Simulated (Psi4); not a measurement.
# M06-2X/aug-cc-pVDZ run of CF4 (tetrafluoromethane)

Aim: the energy change on altering one bond length of CF4 (tetrafluoromethane) at M06-2X/aug-cc-pVDZ, from 2 runs. 

The calculation is run with Psi4 1.11.

4 further runs of the same task are left out: 2 that didn't finish, 2 set aside as unsound or not needed.

**Experimental background.**

Reference works give the enthalpy of formation of the gas from the elements as −933.03 kJ/mol under standard conditions [1] and as −933.2 kJ/mol [2]; a compiled value for 0 K is −927.9 kJ/mol [3]. The last is the closest to a calculated reaction energy, but it still contains zero-point motion. That of the molecule amounts to roughly 45 kJ/mol and is offset only in part by that of the elements.

The mean static polarisability, from the dielectric constant, is compiled as 4.270 × 10⁻⁴⁰ C² m² J⁻¹ [5]. A compiled polarisability volume of 38.38 × 10⁻²⁵ cm³ [6] is the same quantity in other units, and the two agree. A dielectric measurement also takes in the vibrational polarisation, which is large for the strongly polar C–F bonds, so a purely electronic polarisability at fixed nuclei lies lower.

The compiled proton affinity is 529.3 kJ/mol [4]. X-ray photoelectron spectroscopy of the free molecule gave a C 1s binding energy of 301.8 ± 0.2 eV, a compiled value from work of 1970 [7].

Two values are less secure. The compiled F 1s binding energy, 695.0 ± 0.2 eV by the same technique [7], is an old one and lies somewhat below later determinations. The first ionisation energy is compiled as 16.0 eV [8], but CF₄⁺ dissociates promptly to CF₃⁺ and F, so this figure is unsuitable for comparison with an adiabatic energy.

Sources

[1] a printed reference work, on standard thermodynamic data of inorganic and organic substances
[2] a printed reference work, on thermochemical and physical properties of inorganic compounds
[3] a printed reference work, on standard thermodynamic properties of substances
[4] a printed reference work, on gas-phase proton affinities of small molecules
[5] a printed reference work, on molecular polarisabilities and hyperpolarisabilities of small molecules
[6] a printed reference work, on physical properties of adsorbate gases and vapors
[7] a printed reference work, on core-level binding energies of small gas molecules
[8] a printed reference work, on ionization and energy loss in detector gases

The runs below aren't set against these values.

## Step 1: The structure to begin with

CF4: 5 atoms, total charge 0, spin state singlet. As SMILES, `FC(F)(F)F`. The coordinates come from a PBE0-D4/def2-TZVP relaxation.

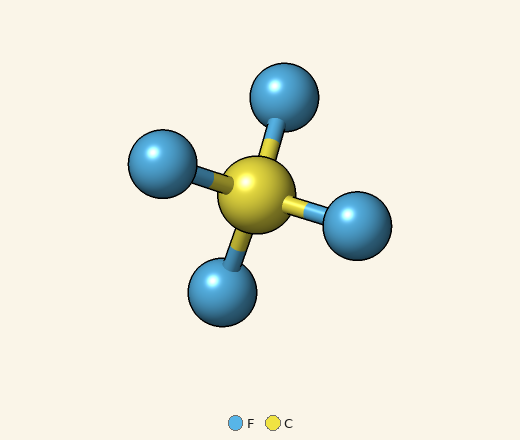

The structure, seen from a chosen angle (fluorine blue, carbon yellow).

## Step 2: Energy and gradient at M06-2X/aug-cc-pVDZ

The input, cf4.json:

```json
{
 "schema_name": "qcschema_input",
 "schema_version": 1,
 "molecule": {
  "schema_name": "qcschema_molecule",
  "schema_version": 2,
  "symbols": ["F", "C", "F", "F", "F"],
  "geometry": [-1.60645618, 0.04781007, 1.869884, 0.01889726, -0.02777897, -0.01568473, 2.18735799, -0.94731971, 0.79387394, -0.87683292, -1.48532473, -1.82585338, 0.37152016, 2.27334053, -0.90083244],
  "molecular_charge": 0,
  "molecular_multiplicity": 1,
  "fix_symmetry": "c1",
  "fix_com": true,
  "fix_orientation": true
 },
 "driver": "gradient",
 "model": {
  "method": "m06-2x",
  "basis": "aug-cc-pVDZ"
 },
 "keywords": {
  "reference": "rks",
  "puream": true,
  "e_convergence": 1e-09,
  "d_convergence": 1e-08,
  "scf_type": "pk",
  "dft_radial_points": 99,
  "dft_spherical_points": 590
 }
}
```

The run is started by

```console
$ psi4 --qcschema cf4.json -n 1 --memory 1600MB
```

stdout (excerpt; [...] marks lines left out):

```text
[...]
  Running in c1 symmetry.
[...]
  Nuclear repulsion =  206.220055342122350
[...]
  Multiplicity = 1
[...]
  Nalpha       = 21
  Nbeta        = 21
[...]
    Number of basis functions: 115
[...]
   @RKS iter   1:  -437.31582135282463   -1.40998e-01   4.73270e-03 ADIIS/DIIS
[...]
   @RKS iter  10:  -437.41380168377168   -5.68434e-13   2.31857e-10 DIIS
[...]
    Orbital Energies [Eh]
    ---------------------
    Doubly Occupied:
       1A    -25.335963     2A    -25.335953     3A    -25.335945
       4A    -25.335925     5A    -10.903805     6A     -1.544054
       7A     -1.422262     8A     -1.422244     9A     -1.422223
      10A     -0.856470    11A     -0.754378    12A     -0.754370
      13A     -0.754365    14A     -0.620640    15A     -0.620636
      16A     -0.583161    17A     -0.583153    18A     -0.583146
      19A     -0.545245    20A     -0.545237    21A     -0.545232
[...]
  @RKS Final Energy:  -437.41380168377168
   => Energetics <=
    Nuclear Repulsion Energy =            206.2200553421223503
    One-Electron Energy =               -1016.8820178899493385
    Two-Electron Energy =                 395.8748830813793234
    DFT Exchange-Correlation Energy =     -22.6267222173240086
    Empirical Dispersion Energy =           0.0000000000000000
    VV10 Nonlocal Energy =                  0.0000000000000000
    Total Energy =                       -437.4138016837716805
[...]
 Multipole Moments:
 ------------------------------------------------------------------------------------
     Multipole            Electronic (a.u.)      Nuclear  (a.u.)        Total (a.u.)
 ------------------------------------------------------------------------------------
 L = 1.  Multiply by 2.5417464519 to convert [e a0] to [Debye]
 Dipole X            :         -0.7937125            0.7936850           -0.0000275
 Dipole Y            :          1.1702365           -1.1701184            0.0001181
 Dipole Z            :          0.6605547           -0.6604593            0.0000954
 Magnitude           :                                                    0.0001543
[...]
  -Total Gradient:
     Atom            X                  Y                   Z
    ------   -----------------  -----------------  -----------------
       1        0.004406129423    -0.000196995086    -0.005052572267
       2       -0.000008397714     0.000040481558     0.000032984808
       3       -0.005813931617     0.002448893598    -0.002144867582
       4        0.002360598583     0.003945523485     0.004815854459
       5       -0.000897586085    -0.006183328969     0.002372767446
[...]
```

The result, in JSON:

```text
{
 "driver": "gradient",
 "model": {
  "method": "m06-2x",
  "basis": "aug-cc-pVDZ"
 },
 "success": true,
 "return_result": [0.00440612942336667, -0.00019699508590782008, -0.005052572267331995, -8.397714198630277e-06, 4.048155771570992e-05, 3.2984807921169535e-05, -0.00581393161745164, 0.002448893598466506, -0.002144867582201365, 0.0023605985834765364, 0.003945523485297503, 0.004815854459038996, -0.0008975860852219152, -0.006183328969426832, 0.0023727674463371456],
 "properties": {
  "calcinfo_nbasis": 115,
  "calcinfo_nmo": 115,
  "calcinfo_nalpha": 21,
  "calcinfo_nbeta": 21,
  "calcinfo_natom": 5,
  "nuclear_repulsion_energy": 206.22005534212235,
  "return_energy": -437.4138016837717,
  "return_gradient": [0.00440612942336667, -0.00019699508590782008, -0.005052572267331995, -8.397714198630277e-06, 4.048155771570992e-05, 3.2984807921169535e-05, -0.00581393161745164, 0.002448893598466506, -0.002144867582201365, 0.0023605985834765364, 0.003945523485297503, 0.004815854459038996, -0.0008975860852219152, -0.006183328969426832, 0.0023727674463371456],
  "scf_one_electron_energy": -1016.8820178899493,
  "scf_two_electron_energy": 395.8748830813793,
  "scf_xc_energy": -22.62672221732401,
  "scf_dipole_moment": [-2.749452551886744e-05, 0.00011812927783605431, 9.540844644351232e-05],
  "scf_total_energy": -437.4138016837717,
  "scf_total_gradient": [0.00440612942336667, -0.00019699508590782008, -0.005052572267331995, -8.397714198630277e-06, 4.048155771570992e-05, 3.2984807921169535e-05, -0.00581393161745164, 0.002448893598466506, -0.002144867582201365, 0.0023605985834765364, 0.003945523485297503, 0.004815854459038996, -0.0008975860852219152, -0.006183328969426832, 0.0023727674463371456],
  "scf_iterations": 10
 }
}
```

It took 67 s on 1 thread of AMD EPYC 7R43 (Zen 3), shared host; peak memory 0.69 GiB.

## Step 3: The distorted shape

The input, cf4.xyz:

```xyz
5
CF4
F     -0.707905     0.256682     1.276860
C      0.152195     0.216682     0.279060
F      1.299695    -0.269918     0.707460
F     -0.464000    -0.786000    -0.966200
F      0.338795     1.434382    -0.189340
```

The input, calc.py:

```python
import psi4

psi4.set_memory('1600 MB')
psi4.set_num_threads(1)
psi4.set_output_file('cf4.out', False)

with open('cf4.xyz') as f:
    atoms = ''.join(f.readlines()[2:])
mol = psi4.geometry('0 1\n' + atoms + 'symmetry c1')

psi4.set_options({
    'puream': True,
    'e_convergence': 1e-09,
    'd_convergence': 1e-08,
    'scf_type': 'pk',
    'dft_radial_points': 99,
    'dft_spherical_points': 590,
})

energy_value, wavefunction = psi4.gradient('m06-2x/aug-cc-pVDZ', return_wfn=True)
print('gradient / Eh bohr^-1')
print(energy_value.np.round(6))
print(f'energy = {wavefunction.energy():.10f} Eh')
for k, v in sorted(psi4.core.scalar_variables().items()):
    print(f'{k:45s} {v:18.10f}')
```

The run is started by

```console
$ python calc.py
```

cf4.out (excerpt; [...] marks lines left out):

```text
[...]
  Running in c1 symmetry.
[...]
  Nuclear repulsion =  193.204252064749426
[...]
  Multiplicity = 1
[...]
  Nalpha       = 21
  Nbeta        = 21
[...]
    Number of basis functions: 115
[...]
   @RKS iter   1:  -437.21365396778333   -4.64662e-01   5.26534e-03 DIIS/ADIIS
[...]
   @RKS iter  11:  -437.35224830012413   -1.02318e-12   5.87052e-09 DIIS
[...]
  @RKS Final Energy:  -437.35224830012413
   => Energetics <=
    Nuclear Repulsion Energy =            193.2042520647494257
    One-Electron Energy =                -990.9175254845087011
    Two-Electron Energy =                 382.9065922029648732
    DFT Exchange-Correlation Energy =     -22.5455670833297113
    Empirical Dispersion Energy =           0.0000000000000000
    VV10 Nonlocal Energy =                  0.0000000000000000
    Total Energy =                       -437.3522483001241312
[...]
 Multipole Moments:
 ------------------------------------------------------------------------------------
     Multipole            Electronic (a.u.)      Nuclear  (a.u.)        Total (a.u.)
 ------------------------------------------------------------------------------------
 L = 1.  Multiply by 2.5417464519 to convert [e a0] to [Debye]
 Dipole X            :          0.2213604            0.0182932            0.2396536
 Dipole Y            :          0.3603546            0.0297927            0.3901473
 Dipole Z            :          0.4474480            0.0369813            0.4844294
 Magnitude           :                                                    0.6665737
[...]
  -Total Gradient:
     Atom            X                  Y                   Z
    ------   -----------------  -----------------  -----------------
       1       -0.001603196738     0.011603593215     0.023868875113
       2        0.017113810127     0.027907606556     0.034627977405
       3        0.018302502375     0.006378707372     0.018226937117
       4       -0.042607320689    -0.069338837969    -0.086110504635
       5        0.008786819464     0.023333798714     0.009337903610
[...]
```

The script printed:

```text
gradient / Eh bohr^-1
[[-0.001603  0.011604  0.023869]
 [ 0.017114  0.027908  0.034628]
 [ 0.018303  0.006379  0.018227]
 [-0.042607 -0.069339 -0.086111]
 [ 0.008787  0.023334  0.009338]]
energy = -437.3522483001 Eh
CURRENT ENERGY                                   -437.3522483001
CURRENT REFERENCE ENERGY                         -437.3522483001
DD SOLVATION ENERGY                                 0.0000000000
DFT FUNCTIONAL TOTAL ENERGY                      -437.3522483001
DFT TOTAL ENERGY                                 -437.3522483001
DFT VV10 ENERGY                                     0.0000000000
DFT XC ENERGY                                     -22.5455670833
GRID ELECTRONS ALPHA                               20.9999999216
GRID ELECTRONS BETA                                20.9999999216
GRID ELECTRONS TOTAL                               41.9999998433
NUCLEAR REPULSION ENERGY                          193.2042520647
ONE-ELECTRON ENERGY                              -990.9175254845
PCM POLARIZATION ENERGY                             0.0000000000
PE ENERGY                                           0.0000000000
SCF ITERATION ENERGY                             -437.3522483001
SCF ITERATIONS                                     11.0000000000
SCF TOTAL ENERGY                                 -437.3522483001
TWO-ELECTRON ENERGY                               382.9065922030
XC GRID RADIAL POINTS                              99.0000000000
XC GRID SPHERICAL POINTS                          590.0000000000
XC GRID TOTAL POINTS                           284525.0000000000
```

Wall time 66 s (1 thread of AMD EPYC 7R43 (Zen 3), shared host); peak memory 0.69 GiB.

## Step 4: Outcome

At M06-2X/aug-cc-pVDZ:

```
                                                         quantity          value
                                        first shape: total energy  -437.41380 Eh
                                       first shape: dipole moment         0.00 D
                                         first shape: HOMO energy      -14.84 eV
                                         first shape: LUMO energy        0.49 eV
                                       first shape: HOMO–LUMO gap       15.32 eV
                            first shape: largest force on an atom     0.345 eV/Å
                                    distorted shape: total energy  -437.35225 Eh
                                   distorted shape: dipole moment         1.69 D
                                     distorted shape: HOMO energy      -13.76 eV
                                     distorted shape: LUMO energy       -0.78 eV
                                   distorted shape: HOMO–LUMO gap       12.97 eV
                        distorted shape: largest force on an atom     6.093 eV/Å
energy change with the C2–F4 bond stretched from 1.318 to 1.713 Å       1.675 eV
```

With the C2–F4 bond stretched from 1.318 to 1.713 Å the energy rises by 1.67 eV (162 kJ/mol). The first shape isn't relaxed at this level, so the change isn't measured from a minimum. The largest force (first shape) is 0.34 eV/Å: the shape isn't a stationary point for this species at this level.
